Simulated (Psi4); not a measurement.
# Cu2 (SMILES [Cu][Cu]) at HF/def2-SVPD

What is the energy change on altering one bond length of Cu2 at HF/def2-SVPD? 

Program for the calculation: Psi4 1.11.

1 further run of the same task is left out (set aside as unsound or not needed).

**Experimental background.**

The values below describe the free Cu₂ molecule and are all taken from reference works. The spectroscopic constants refer to its ¹Σg⁺ ground state.

Supersonic beam spectroscopy, applied to dimers in a jet, gives a first ionisation potential of 7.894 ± 0.015 eV [2]. A second compilation lists 7.90 eV [1], the same within that uncertainty. The jet work also gives a harmonic stretching frequency of 266.1 cm⁻¹ [2]. Compiled spectroscopic data put ωe at 266.4 cm⁻¹ [6], while another value from gas-phase spectroscopy is 264.55 cm⁻¹ [3]. These three frequencies span just under 2 cm⁻¹.

Optical spectroscopy of the gas-phase dimer gives an equilibrium bond length of 2.220 Å [2]. A compiled distance of 4.19 a.u. [7] agrees with this to within 0.01 Å. Another compilation has 2.21 Å [6], slightly below the usual 2.22 Å and possibly truncated, so 2.220 Å is the better reference.

High-temperature mass spectrometry gives a dissociation energy D₀ of 2.04 eV, corrected to 0 K with partition functions [3]. Compiled bond energies of 46 kcal/mol [4] and 45 ± 2 kcal/mol [5] correspond to about 2.0 eV, and the mass-spectrometric result lies right at the upper limit of the range quoted for the latter. A well depth Dₑ calculated with fixed nuclei should be compared with D₀ only after subtracting the zero-point energy of the stretch, about 0.02 eV.

Thermochemical tables give a standard enthalpy of formation of 484.2 kJ/mol for the gaseous dimer [8]. This is measured from solid copper, so it combines the cost of vaporising two atoms with the energy regained when they bind, and is not itself a bond energy.

Sources

[1] a printed reference work, on ionic radii, ionisation potentials and electron affinities
[2] a printed reference work, on bond lengths and energies of transition metal dimers
[3] a printed reference work, on spectroscopic constants of transition-metal dimer molecules
[4] a printed reference work, on lone pairs, electronegativity and diatomic bond energies
[5] a printed reference work, on relativistic effects in heavy metal hydrides and dimers
[6] a printed reference work, on molecular orbitals and spectroscopic parameters of dimers
[7] a printed reference work, on real-space finite-difference calculations of diatomic molecules
[8] a printed reference work, on standard thermodynamic properties of inorganic substances

The runs below aren't set against these values.

### 1 The molecule

The species is Cu2 (2 atoms), meant as a singlet with charge 0. As SMILES, `[Cu][Cu]`. The bond length is the measured one.

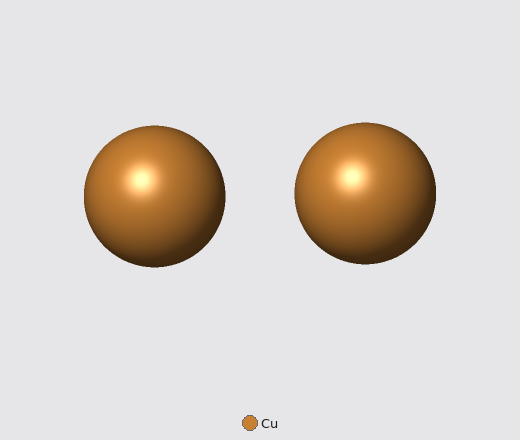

The structure, seen from a chosen angle (copper orange).

### 2 Energy and forces at HF/def2-SVPD

The input, run.py:

```python
import psi4

psi4.set_memory(1600000000)
psi4.set_num_threads(1)
psi4.core.set_output_file('output.dat', False)

geom = psi4.geometry("""
Cu     0.00000000     0.00000000     0.00000000
Cu     0.00000000     0.00000000     4.19462508
units bohr
symmetry c1
no_reorient
no_com
""")

psi4.set_options({
    'basis': 'def2-SVPD',
    'reference': 'rhf',
    'puream': True,
    'e_convergence': 1e-09,
    'd_convergence': 1e-08,
    'scf_type': 'pk',
})

e = psi4.gradient('hf')
print('gradient / Eh bohr^-1')
print(e.np.round(6))
```

Run with:

```bash
$ python run.py
```

output.dat:

```text
[...]
  Running in c1 symmetry.
[...]
  Nuclear repulsion =  200.494676868713157
[...]
  Multiplicity = 1
[...]
  Nalpha       = 29
  Nbeta        = 29
[...]
    Number of basis functions: 68
[...]
   @RHF iter   1: -3274.05663056585036   -3.67553e+00   4.03189e-02 ADIIS/DIIS
[...]
   @RHF iter  13: -3277.39748615907683   -2.91038e-11   5.72786e-09 DIIS
[...]
    Orbital Energies [Eh]
    ---------------------
    Doubly Occupied:
       1A   -328.754759     2A   -328.754731     3A    -40.792547
       4A    -40.792540     5A    -35.602675     6A    -35.602667
       7A    -35.602363     8A    -35.602363     9A    -35.602345
      10A    -35.602345    11A     -4.987986    12A     -4.987144
      13A     -3.307275    14A     -3.300400    15A     -3.300400
      16A     -3.300154    17A     -3.299799    18A     -3.299799
      19A     -0.495880    20A     -0.485880    21A     -0.485880
      22A     -0.469212    23A     -0.469212    24A     -0.462665
      25A     -0.462665    26A     -0.447585    27A     -0.447585
      28A     -0.435599    29A     -0.229242
[...]
  @RHF Final Energy: -3277.39748615907683
   => Energetics <=
    Nuclear Repulsion Energy =            200.4946768687131566
    One-Electron Energy =               -4981.0169316465826341
    Two-Electron Energy =                1503.1247686187928139
    Total Energy =                      -3277.3974861590768342
[...]
 Multipole Moments:
 ------------------------------------------------------------------------------------
     Multipole            Electronic (a.u.)      Nuclear  (a.u.)        Total (a.u.)
 ------------------------------------------------------------------------------------
 L = 1.  Multiply by 2.5417464519 to convert [e a0] to [Debye]
 Dipole X            :          0.0000000            0.0000000            0.0000000
 Dipole Y            :         -0.0000000            0.0000000           -0.0000000
 Dipole Z            :       -121.6441273          121.6441273            0.0000000
 Magnitude           :                                                    0.0000000
[...]
  -Total Gradient:
     Atom            X                  Y                   Z
    ------   -----------------  -----------------  -----------------
       1        0.000000000000    -0.000000000000     0.023993744391
       2       -0.000000000000     0.000000000000    -0.023993744389
[...]
```

Standard output:

```text
gradient / Eh bohr^-1
[[ 0.       -0.        0.023994]
 [-0.        0.       -0.023994]]
```

Wall time 4.8 s (1 thread of Intel Xeon Platinum 8488C (Sapphire Rapids), shared host); peak memory 0.24 GiB.

### 3 The distorted shape: the energy at HF/def2-SVPD

The input, cu2.xyz:

```xyz
2
Cu2
Cu     0.000000     0.000000    -1.775800
Cu     0.000000     0.000000     2.219700
```

The input, job.py:

```python
import psi4

psi4.set_memory(1600000000)
psi4.set_num_threads(1)
psi4.set_output_file('run.log', False)

with open('cu2.xyz') as f:
    atoms = ''.join(f.readlines()[2:])
molecule = psi4.geometry('0 1\n' + atoms + 'symmetry c1\nno_reorient\nno_com')

psi4.set_options(dict(puream=True, e_convergence=1e-09, d_convergence=1e-08, scf_type='pk'))

energy_value, wavefunction = psi4.energy("hf/def2-SVPD", return_wfn=True)
print(f'total energy {energy_value:.8f} hartree = {energy_value * 27.211386:.5f} eV')
for k, v in sorted(psi4.core.scalar_variables().items()):
    print(f'{k:45s} {v:18.10f}')
```

Run with:

```bash
$ python job.py
```

run.log:

```text
[...]
  Running in c1 symmetry.
[...]
  Nuclear repulsion =  111.384816461887127
[...]
  Multiplicity = 1
[...]
  Nalpha       = 29
  Nbeta        = 29
[...]
    Number of basis functions: 68
[...]
   @RHF iter   1: -3274.07919461891970   -4.71975e+00   3.93214e-02 DIIS/ADIIS
[...]
   @RHF iter  12: -3277.35116842717616   -8.32188e-11   8.96438e-09 DIIS
[...]
    Orbital Energies [Eh]
    ---------------------
    Doubly Occupied:
       1A   -328.764771     2A   -328.764765     3A    -40.800437
       4A    -40.800435     5A    -35.611077     6A    -35.611077
       7A    -35.611075     8A    -35.611075     9A    -35.610832
      10A    -35.610825    11A     -5.001117    12A     -5.001112
      13A     -3.317104    14A     -3.317104    15A     -3.317086
      16A     -3.317086    17A     -3.316718    18A     -3.316662
      19A     -0.483805    20A     -0.483805    21A     -0.483776
      22A     -0.483776    23A     -0.483357    24A     -0.483357
      25A     -0.483085    26A     -0.483085    27A     -0.482567
      28A     -0.481880    29A     -0.181923
[...]
  @RHF Final Energy: -3277.35116842717616
   => Energetics <=
    Nuclear Repulsion Energy =            111.3848164618871266
    One-Electron Energy =               -4802.0424249123843765
    Two-Electron Energy =                1413.3064400233208744
    Total Energy =                      -3277.3511684271761624
[...]
 Multipole Moments:
 ------------------------------------------------------------------------------------
     Multipole            Electronic (a.u.)      Nuclear  (a.u.)        Total (a.u.)
 ------------------------------------------------------------------------------------
 L = 1.  Multiply by 2.5417464519 to convert [e a0] to [Debye]
 Dipole X            :         -0.0000000            0.0000000           -0.0000000
 Dipole Y            :         -0.0000000            0.0000000           -0.0000000
 Dipole Z            :        -24.3266333           24.3266334            0.0000001
 Magnitude           :                                                    0.0000001
[...]
```

The script printed:

```text
total energy -3277.35116843 hartree = -89181.26770 eV
CURRENT ENERGY                                  -3277.3511684272
CURRENT REFERENCE ENERGY                        -3277.3511684272
DD SOLVATION ENERGY                                 0.0000000000
HF KINETIC ENERGY                                3276.6914984960
HF POTENTIAL ENERGY                             -6554.0426669232
HF TOTAL ENERGY                                 -3277.3511684272
HF VIRIAL RATIO                                     2.0002013220
NUCLEAR REPULSION ENERGY                          111.3848164619
ONE-ELECTRON ENERGY                             -4802.0424249124
PCM POLARIZATION ENERGY                             0.0000000000
PE ENERGY                                           0.0000000000
SCF ITERATION ENERGY                            -3277.3511684272
SCF ITERATIONS                                     12.0000000000
SCF TOTAL ENERGY                                -3277.3511684272
TWO-ELECTRON ENERGY                              1413.3064400233
```

It took 2.4 s on 1 thread of Intel Xeon Platinum 8488C (Sapphire Rapids), shared host; peak memory 0.24 GiB.

### 4 Outcome

Level: HF/def2-SVPD.

| quantity | value |
| --- | --- |
| first shape: total energy | -3277.39749 Eh |
| first shape: dipole moment | 0.00 D |
| first shape: HOMO energy | -6.24 eV |
| first shape: LUMO energy | 0.45 eV |
| first shape: HOMO–LUMO gap | 6.69 eV |
| first shape: largest force on an atom | 1.234 eV/Å |
| distorted shape: total energy | -3277.35117 Eh |
| distorted shape: dipole moment | 0.00 D |
| distorted shape: HOMO energy | -4.95 eV |
| distorted shape: LUMO energy | -0.61 eV |
| distorted shape: HOMO–LUMO gap | 4.34 eV |
| energy change with the Cu1–Cu2 bond stretched from 2.220 to 3.995 Å | 1.260 eV |

What this shows: One bond (distorted shape) is far stretched, which a spin-restricted single reference describes badly; a broken-symmetry solution may lie lower. With the Cu1–Cu2 bond stretched from 2.220 to 3.995 Å the energy rises by 1.26 eV (29 kcal/mol). The first shape isn't relaxed at this level, so the change isn't measured from a minimum. A restricted reference can't describe the breaking bond well at this length. The largest force (first shape) is 1.23 eV/Å: the shape isn't a stationary point for this species at this level.
